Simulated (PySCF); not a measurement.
# OF2 (oxygen difluoride): revPBE/cc-pVTZ

Aim: the vertical ionisation energy of OF2 (oxygen difluoride) at revPBE/cc-pVTZ, from 2 runs. 

The calculation is run with PySCF 2.14.0.

1 further run of the same task is left out (set aside as unsound or not needed).

**What is known from experiment.**

Oxygen difluoride, F₂O: measured properties of the free molecule

Oxygen difluoride is a bent molecule of C₂ᵥ symmetry, in which two equal single bonds join the fluorine atoms to a central oxygen that keeps two lone pairs. All values here are for the gas and come from reference works.

Microwave spectroscopy gives an equilibrium O–F distance of 1.4053 Å and an equilibrium F–O–F angle of 103.07° [6]. Another compilation lists 1.42 Å [5], an older value that is too long by about 0.015 Å. The angle hardly changes between compilations: 103.1° for the effective r₀ structure [4] and 103.2° [5].

Because the two fluorine atoms lie close to the axis of least inertia, the molecule is a near-prolate asymmetric top. Its rotational constants in the ground vibrational level are A₀ = 1.961 cm⁻¹, B₀ = 0.363 cm⁻¹ and C₀ = 0.306 cm⁻¹ [4].

Although the bonds are polar, the total dipole moment is small, listed as 0.297 D [7] and 0.30 D [8]. A further entry of 0.2 D [5] is old and coarse, and is too low.

The bonds are weak, and the molecule lies slightly above its elements in enthalpy. The formation enthalpy of the ideal gas at 0 K is 6.40 ± 0.38 kcal/mol [3]. The standard enthalpy of formation is given as 24.7 kJ/mol [1], or about 5.9 kcal/mol; an older compiled value at 298.15 K is 5.5 kcal/mol [2], which is somewhat low. The step from 6.40 to 5.9 kcal/mol is about what the heat contents of the molecule and its elements require between 0 K and room temperature. Zero-point energy matters here: it raises the 0 K formation enthalpy by roughly 0.7 kcal/mol over the static reaction energy, which is more than the quoted uncertainty.

Sources

[1] a printed reference work, on thermochemical data of elements and inorganic compounds
[2] a printed reference work, on heats and free energies of formation, inorganic compounds
[3] a printed reference work, on enthalpies of formation of small gas molecules
[4] a printed reference work, on rotational constants and geometry of small molecules
[5] a printed reference work, on dipole moments and bond data of small molecules
[6] a printed reference work, on gas-phase molecular structures of inorganic molecules
[7] a printed reference work, on dielectric and surface properties of inorganic substances
[8] a printed reference work, on bond lengths and dipole moments of small molecules

The runs below aren't set against these values.

## (1) Starting point

The species is OF2 (3 atoms), meant as a singlet with charge 0. SMILES: `FOF`. The shape is that of a GFN2-xTB optimisation.

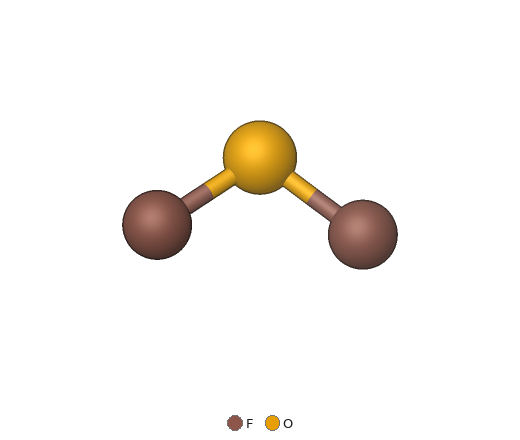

The structure, seen from a chosen angle (fluorine brown, oxygen amber).

## (2) The energy at revPBE/cc-pVTZ

start.xyz reads:

```xyz
3

F      0.956190    -0.330530     0.490900
O      0.000730     0.544900     0.060070
F     -0.956920    -0.214370    -0.550970
```

calc.py reads:

```python
# oxygen difluoride
from pyscf import gto, dft

molecule = gto.M(
    atom='start.xyz',
    max_memory=1860,
    charge=0,
    basis='cc-pvtz',
    verbose=3,
)

calc0 = dft.RKS(molecule, xc='revpbe')
calc0.conv_tol = 1e-10
calc0.grids.level = 5
calc0.kernel()
if not calc0.converged:
    calc0 = calc0.newton().run(calc0.mo_coeff, calc0.mo_occ)

etot = calc0.e_tot
print(f'total energy: {etot:.8f} hartree')
```

Run with:

```sh
OMP_NUM_THREADS=1 python calc.py
```

Log:

```text
converged SCF energy = -274.693310618001
total energy: -274.69331062 hartree
```

Run time: 7.8 s. Hardware: 1 thread of Arm Neoverse V2, shared host; peak memory 0.43 GiB.

## (3) The doublet cation, same level

start.xyz is that of step 2.

calc.py reads:

```python
from pyscf import gto, dft

mol = gto.M(
    atom='start.xyz',
    basis='cc-pvtz',
    charge=1,
    max_memory=1860,
    spin=1,
    verbose=3,
)

mf = dft.UKS(mol, xc='revpbe')
mf.grids.level = 5
mf.conv_tol = 1e-10
mf.kernel()
if not mf.converged:
    mf = mf.newton().run(mf.mo_coeff, mf.mo_occ)

etot = mf.e_tot
print('E(%s) = %.9f' % ('REVPBE', etot))
```

Run with:

```sh
OMP_NUM_THREADS=1 python calc.py
```

Log:

```text
converged SCF energy = -274.244927965689  <S^2> = 0.75163115  2S+1 = 2.0016305
E(REVPBE) = -274.244927966
```

Run time: 15 s. Hardware: 1 thread of Arm Neoverse V2, shared host; peak memory 0.44 GiB.

## (4) Results

Level: revPBE/cc-pVTZ.

| quantity | value |
| --- | --- |
| singlet OF2: total energy | -274.69331 Eh |
| singlet OF2: dipole moment | 0.16 D |
| singlet OF2: HOMO energy | -7.00 eV |
| singlet OF2: LUMO energy | -3.01 eV |
| singlet OF2: HOMO–LUMO gap | 3.99 eV |
| doublet cation: total energy | -274.24493 Eh |
| doublet cation: HOMO energy (highest over α and β) | -19.09 eV |
| doublet cation: LUMO energy (lowest over α and β) | -17.40 eV |
| doublet cation: ⟨S²⟩ | 0.752 |
| vertical ionisation energy (to the doublet cation) | 12.201 eV |

The vertical ionisation energy comes to 12.20 eV (1177 kJ/mol). −ε(HOMO) before ionisation, 7.00 eV, is 5.20 eV below this ionisation energy. Mulliken charges (singlet OF2) run from -0.05 on F3 to +0.11 on O2.
